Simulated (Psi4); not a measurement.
# SnCl4 (tin tetrachloride): B2PLYP/def2-SVP (core potential, density fitting for correlation)

Wanted: a single-point energy of SnCl4 (tin tetrachloride). Input form: a Python script.

The results are computed with Psi4 1.11.

2 further runs of the same task are left out: 1 that didn't finish, 1 set aside as unsound or not needed.

**Experimental background.**

Photoelectron spectroscopy of the gas gives a vertical ionisation energy of 12.13 ± 0.02 eV for the 1t₁ orbital, which is a chlorine lone-pair level by symmetry, and an adiabatic value of 11.88 ± 0.05 eV [1]. The vertical energies of the deeper 2t₂ and 2a₁ orbitals are 14.29 ± 0.01 and 17.36 ± 0.05 eV [1]. The vertical values correspond to a cation held at the geometry of the neutral molecule, the adiabatic one to a relaxed cation.

Vibrational spectroscopy of the gas places the symmetric stretch ν₁ (A₁) at 369.1 cm⁻¹ and the antisymmetric stretch ν₃ (F₂) at 408.2 cm⁻¹, with the bends ν₂ (E) at 95.2 cm⁻¹ and ν₄ (F₂) at 126.1 cm⁻¹ [4]. Anharmonicity puts observed stretching fundamentals slightly below harmonic wavenumbers. The choice of chlorine isotope matters more: only chlorine moves in ν₁, so replacing all ³⁵Cl by ³⁷Cl lowers it by about 10 cm⁻¹.

Gas-phase structural work gives an Sn–Cl bond length of 2.281 Å [2], which fixes the whole geometry of the tetrahedral molecule. Vibrational averaging tends to make a measured bond length slightly longer than the equilibrium distance found by minimising the energy.

Compiled thermochemistry gives a standard enthalpy of formation from the elements of −471.5 kJ/mol [3]. This refers to the gaseous molecule and not to the liquid, the usual form of the compound at room temperature, whose enthalpy of formation is more negative.

Sources

[1] a printed reference work, on photoelectron ionization energies of small inorganic molecules
[2] a printed reference work, on bond lengths and angles of gas-phase molecules
[3] a printed reference work, on standard thermochemical data of inorganic compounds
[4] a printed reference work, on vibrational frequencies of tetrahedral halogeno compounds

The runs below aren't set against these values.

### Step 1. The system as given

SnCl4 has 5 atoms, charge 0, and is taken as a singlet. As SMILES, `[Cl][Sn]([Cl])([Cl])[Cl]`. The Sn2–Cl4 distance was set to 3.431 Å, away from the relaxed value. At this shape a bond of the SMILES string is far longer than usual.

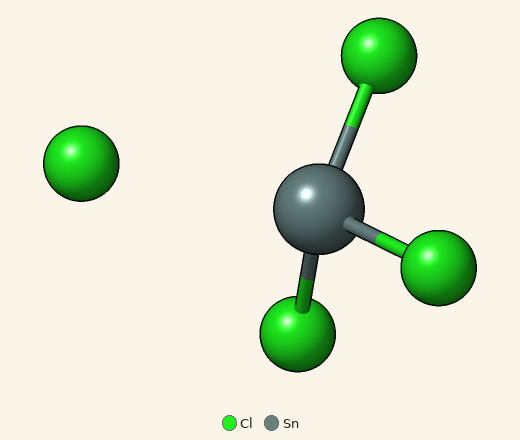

The structure, seen from a chosen angle (chlorine green, tin teal).

### Step 2. A single-point energy at B2PLYP/def2-SVP (core potential, density fitting for correlation)

cl4sn.xyz reads:

```xyz
5
Cl4Sn
Cl    -0.415626     0.212387     2.840205
Sn     0.680984     0.374087     0.839235
Cl     2.579834    -0.899673     0.905315
Cl    -1.361990    -0.748170    -1.678550
Cl     1.240774     2.557707     0.450845
```

run.py reads:

```python
import psi4

psi4.set_memory(2200000000)
psi4.set_num_threads(1)
psi4.core.set_output_file('psi4.out', False)

with open('cl4sn.xyz') as f:
    atoms = ''.join(f.readlines()[2:])
molecule = psi4.geometry('0 1\n' + atoms + 'symmetry c1')

psi4.set_options({
    'puream': True,
    'e_convergence': 1e-09,
    'd_convergence': 1e-08,
    'scf_type': 'pk',
    'dft_radial_points': 99,
    'dft_spherical_points': 590,
    'num_frozen_docc': 24,
})

E = psi4.energy('b2plyp/def2-SVP')
print('E =', round(E, 9))
```

Started as:

```
$ python run.py
```

psi4.out:

```text
=> Loading Basis Set <=

    Name: DEF2-SVP
    Role: ORBITAL
    Keyword: BASIS

    !!!  WARNING: ECP capability is in beta. Please check occupations closely.  !!!

         ---------------------------------------------------------
                                   SCF
                              RKS Reference
                        1 Threads,   2098 MiB Core
         ---------------------------------------------------------

  ==> Geometry <==

    Molecular point group: c1
    Full point group: C1

    Geometry (in Angstrom), charge = 0, multiplicity = 1:

       Center              X                  Y                   Z               Mass
    ------------   -----------------  -----------------  -----------------  -----------------
         CL          -1.004947634623    -0.111342531691     2.113925224434    34.968852682000
         SN           0.091662365377     0.050357468309     0.112955224434   119.902201630000
         CL           1.990512365377    -1.223402531691     0.179035224434    34.968852682000
         CL          -1.951311634623    -1.071899531691    -2.404829775566    34.968852682000
         CL           0.651452365377     2.233977468309    -0.275434775566    34.968852682000

  Running in c1 symmetry.

  Rotational constants: A =      0.03455  B =      0.02373  C =      0.02373 [cm^-1]
  Rotational constants: A =   1035.76716  B =    711.33096  C =    711.32760 [MHz]
  Nuclear repulsion =  537.359501363534491

  Charge       = 0
  Multiplicity = 1
  Electrons    = 90
  Nalpha       = 45
  Nbeta        = 45

  ==> Algorithm <==

  SCF Algorithm Type is PK.
  DIIS enabled.
  MOM disabled.
  Fractional occupation disabled.
  Guess Type is SAD.
  Energy threshold   = 1.00e-09
  Density threshold  = 1.00e-08
  Integral threshold = 1.00e-12

  ==> Primary Basis <==

  Basis Set: DEF2-SVP
    Blend: DEF2-SVP
    Number of shells: 42
    Number of basis functions: 98
    Number of Cartesian functions: 104
    Spherical Harmonics?: true
    Max angular momentum: 2

  Core potential: DEF2-SVP
    Number of shells: 4
    Number of ECP primitives: 18
    Number of ECP core electrons: 28
    Max angular momentum: 3

  ==> DFT Potential <==

   => LibXC <=

    Version 7.1.2

   => Composite Functional: B2PLYP <=

    B2PLYP Double Hybrid Exchange-Correlation Functional

    Deriv               =              1
    GGA                 =           TRUE
    Meta                =          FALSE

    Exchange Hybrid     =           TRUE
    MP2 Hybrid          =           TRUE

   => Exchange Functionals <=

    0.4700     XC_GGA_X_B88

   => Exact (HF) Exchange <=

    0.5300               HF

   => Correlation Functionals <=

    0.7300     XC_GGA_C_LYP

   => MP2 Correlation <=

    0.2700       MP2

   => LibXC Density Thresholds  <==

    XC_GGA_C_LYP:  1.00E-14
    XC_GGA_X_B88:  1.00E-15

   => Molecular Quadrature <=

    Radial Scheme          =       TREUTLER
    Pruning Scheme         =           NONE
    Nuclear Scheme         =       TREUTLER

    Blocking Scheme        =         OCTREE
    BS radius alpha        =              1
    Pruning alpha          =              1
    Radial Points          =             99
    Spherical Points       =            590
    Total Points           =         272147
    Total Blocks           =           2150
    Max Points             =            256
    Max Functions          =             83
    Weights Tolerance      =       1.00E-15

  ==> Integral Setup <==

  Using in-core PK algorithm.
   Calculation information:
      Number of atoms:                   5
      Number of AO shells:              42
      Number of primitives:             95
      Number of atomic orbitals:       104
      Number of basis functions:        98

      Integral cutoff                 1.00e-12
      Number of threads:                 1

  Performing in-core PK
  Using 23537052 doubles for integral storage.
  We computed 256494 shell quartets total.
  Whereas there are 408156 unique shell quartets.

  ==> DiskJK: Disk-Based J/K Matrices <==

    J tasked:                  Yes
    K tasked:                  Yes
    wK tasked:                  No
    Memory [MiB]:             1128
    Schwarz Cutoff:          1E-12

  Cached 100.0% of DFT collocation blocks in 0.434 [GiB].

  Minimum eigenvalue in the overlap matrix is 2.6194870272E-02.
  Reciprocal condition number of the overlap matrix is 7.7667190168E-03.
    Using symmetric orthogonalization.

  ==> Pre-Iterations <==

  SCF Guess: Superposition of Atomic Densities via on-the-fly atomic UHF (no occupation information).

   -------------------------
    Irrep   Nso     Nmo
   -------------------------
     A         98      98
   -------------------------
    Total      98      98
   -------------------------

  ==> Iterations <==

                        Total Energy        Delta E     RMS |[F,P]|

   @RKS iter SAD: -2051.94985357883388   -2.05195e+03   0.00000e+00
   @RKS iter   1: -2053.38438302264240   -1.43453e+00   4.06426e-03 ADIIS/DIIS
   @RKS iter   2: -2053.16467680882897    2.19706e-01   6.56748e-03 ADIIS/DIIS
   @RKS iter   3: -2053.50670238479233   -3.42026e-01   1.11702e-03 ADIIS/DIIS
   @RKS iter   4: -2053.51542492331373   -8.72254e-03   4.08450e-04 ADIIS/DIIS
   @RKS iter   5: -2053.51627676770659   -8.51844e-04   1.53667e-04 ADIIS/DIIS
   @RKS iter   6: -2053.51639907001618   -1.22302e-04   6.77993e-05 DIIS
   @RKS iter   7: -2053.51643307932545   -3.40093e-05   8.85492e-06 DIIS
   @RKS iter   8: -2053.51643366119106   -5.81866e-07   1.04345e-06 DIIS
   @RKS iter   9: -2053.51643367123643   -1.00454e-08   3.45200e-07 DIIS
   @RKS iter  10: -2053.51643367284305   -1.60662e-09   1.25125e-07 DIIS
   @RKS iter  11: -2053.51643367333872   -4.95675e-10   5.35823e-08 DIIS
   @RKS iter  12: -2053.51643367351016   -1.71440e-10   2.67160e-08 DIIS
   @RKS iter  13: -2053.51643367358201   -7.18501e-11   9.94237e-09 DIIS
  Energy and wave function converged.

  ==> Post-Iterations <==

   Electrons on quadrature grid:
      Ntotal   =   90.0000004427 ; deviation = 4.427e-07

    Orbital Energies [Eh]
    ---------------------

    Doubly Occupied:

       1A   -102.931324     2A   -102.931269     3A   -102.931266
       4A   -102.842458     5A     -9.964135     6A     -9.964118
       7A     -9.964114     8A     -9.870112     9A     -7.609680
      10A     -7.609671    11A     -7.609668    12A     -7.603788
      13A     -7.603776    14A     -7.603773    15A     -7.603579
      16A     -7.603575    17A     -7.603569    18A     -7.516968
      19A     -7.509645    20A     -7.509645    21A     -5.553774
      22A     -3.832572    23A     -3.831585    24A     -3.831585
      25A     -1.288635    26A     -1.288634    27A     -1.283201
      28A     -1.280886    29A     -1.280886    30A     -0.989457
      31A     -0.962483    32A     -0.962479    33A     -0.846558
      34A     -0.615081    35A     -0.491166    36A     -0.491164
      37A     -0.457296    38A     -0.434561    39A     -0.434560
      40A     -0.425086    41A     -0.425083    42A     -0.420063
      43A     -0.334419    44A     -0.331577    45A     -0.331577

    Virtual:

      46A     -0.165189    47A     -0.007833    48A      0.023568
      49A      0.023571    50A      0.146798    51A      0.221831
      52A      0.221833    53A      0.270719    54A      0.322250
      55A      0.322251    56A      0.358832    57A      0.463256
      58A      0.463259    59A      0.631169    60A      0.631170
      61A      0.633005    62A      0.703066    63A      0.807821
      64A      0.827754    65A      0.827754    66A      0.834722
      67A      0.835432    68A      0.835435    69A      0.836251
      70A      0.843159    71A      0.843160    72A      0.852224
      73A      0.875535    74A      0.877549    75A      0.877550
      76A      0.927258    77A      0.927259    78A      0.932731
      79A      0.937535    80A      0.937535    81A      0.965935
      82A      0.965937    83A      0.970992    84A      0.988100
      85A      0.988100    86A      1.052635    87A      1.052636
      88A      1.079696    89A      1.117487    90A      1.117487
      91A      1.166053    92A      1.328663    93A      1.346025
      94A      1.346028    95A     14.665112    96A     15.202146
      97A     15.202186    98A     51.745073

    Final Occupation by Irrep:
              A
    DOCC [    45 ]
    NA   [    45 ]
    NB   [    45 ]

  @RKS Final Energy: -2053.51643367358201

   => Energetics <=

    Nuclear Repulsion Energy =            537.3595013635344912
    One-Electron Energy =               -3987.6098788900717409
    Two-Electron Energy =                1459.2903623112019886
    DFT Exchange-Correlation Energy =     -62.5564184582468741
    Empirical Dispersion Energy =           0.0000000000000000
    VV10 Nonlocal Energy =                  0.0000000000000000
    Total Energy =                      -2053.5164336735820143

Computation Completed

Properties will be evaluated at   0.000000,   0.000000,   0.000000 [a0]

Properties computed using the SCF density matrix

 Multipole Moments:

 ------------------------------------------------------------------------------------
     Multipole            Electronic (a.u.)      Nuclear  (a.u.)        Total (a.u.)
 ------------------------------------------------------------------------------------

 L = 1.  Multiply by 2.5417464519 to convert [e a0] to [Debye]
 Dipole X            :          7.2118546           -6.2860513            0.9258032
 Dipole Y            :          3.9620221           -3.4534308            0.5085914
 Dipole Z            :          8.8871639           -7.7462799            1.1408839
 Magnitude           :                                                    1.5547968

 ------------------------------------------------------------------------------------

	total time  =          6 seconds =       0.10 minutes

   => Loading Basis Set <=

    Name: (DEF2-SVP AUX)
    Role: RIFIT
    Keyword: DF_BASIS_MP2

	 --------------------------------------------------------
	                          DF-MP2
	      2nd-Order Density-Fitted Moller-Plesset Theory
	              RMP2 Wavefunction,   1 Threads

	 --------------------------------------------------------

   => Auxiliary Basis Set <=

  Basis Set: (DEF2-SVP AUX)
    Blend: DEF2-SVP-RI
    Number of shells: 110
    Number of basis functions: 362
    Number of Cartesian functions: 437
    Spherical Harmonics?: true
    Max angular momentum: 4

	 --------------------------------------------------------
	                 NBF =    98, NAUX =   362
	 --------------------------------------------------------
	   CLASS    FOCC     OCC    AOCC    AVIR     VIR    FVIR
	   PAIRS      24      45      21      53      53       0
	 --------------------------------------------------------

	-----------------------------------------------------------
	 ==================> DF-MP2 Energies <====================
	-----------------------------------------------------------
	 Reference Energy          =   -2053.5164336735820143 [Eh]
	 Singles Energy            =      -0.0000000000000000 [Eh]
	 Same-Spin Energy          =      -0.2142351043011624 [Eh]
	 Opposite-Spin Energy      =      -0.5784419905969868 [Eh]
	 Correlation Energy        =      -0.7926770948981492 [Eh]
	 Total Energy              =   -2054.3091107684799681 [Eh]
	-----------------------------------------------------------
	 ================> DF-SCS-MP2 Energies <==================
	-----------------------------------------------------------
	 SCS Same-Spin Scale       =       0.3333333333333333 [-]
	 SCS Opposite-Spin Scale   =       1.2000000000000000 [-]
	 SCS Same-Spin Energy      =      -0.0714117014337208 [Eh]
	 SCS Opposite-Spin Energy  =      -0.6941303887163841 [Eh]
	 SCS Correlation Energy    =      -0.7655420901501049 [Eh]
	 SCS Total Energy          =   -2054.2819757637321345 [Eh]
	-----------------------------------------------------------

    B2PLYP Energy Summary
    ---------------------
    DFT Reference Energy                  = -2053.5164336735820143
    Scaled MP2 Correlation                =    -0.2140228156225003
    @Final double-hybrid DFT total energy = -2053.7304564892046983

	total time  =          0 seconds =       0.00 minutes
```

The script printed:

```text
E = -2053.730456489
```

Wall time 7.2 s (1 thread of Intel Xeon 6975P-C (Granite Rapids), shared host); peak memory 0.84 GiB.

### Step 3. Outcome

At B2PLYP/def2-SVP (core potential, density fitting for correlation), 24 core orbitals frozen:

| quantity | value |
| --- | --- |
| total energy | -2053.73046 Eh |
| HOMO energy (SCF part's orbitals) | -9.02 eV |
| LUMO energy (SCF part's orbitals) | -4.50 eV |
| HOMO–LUMO gap (SCF part's orbitals) | 4.53 eV |
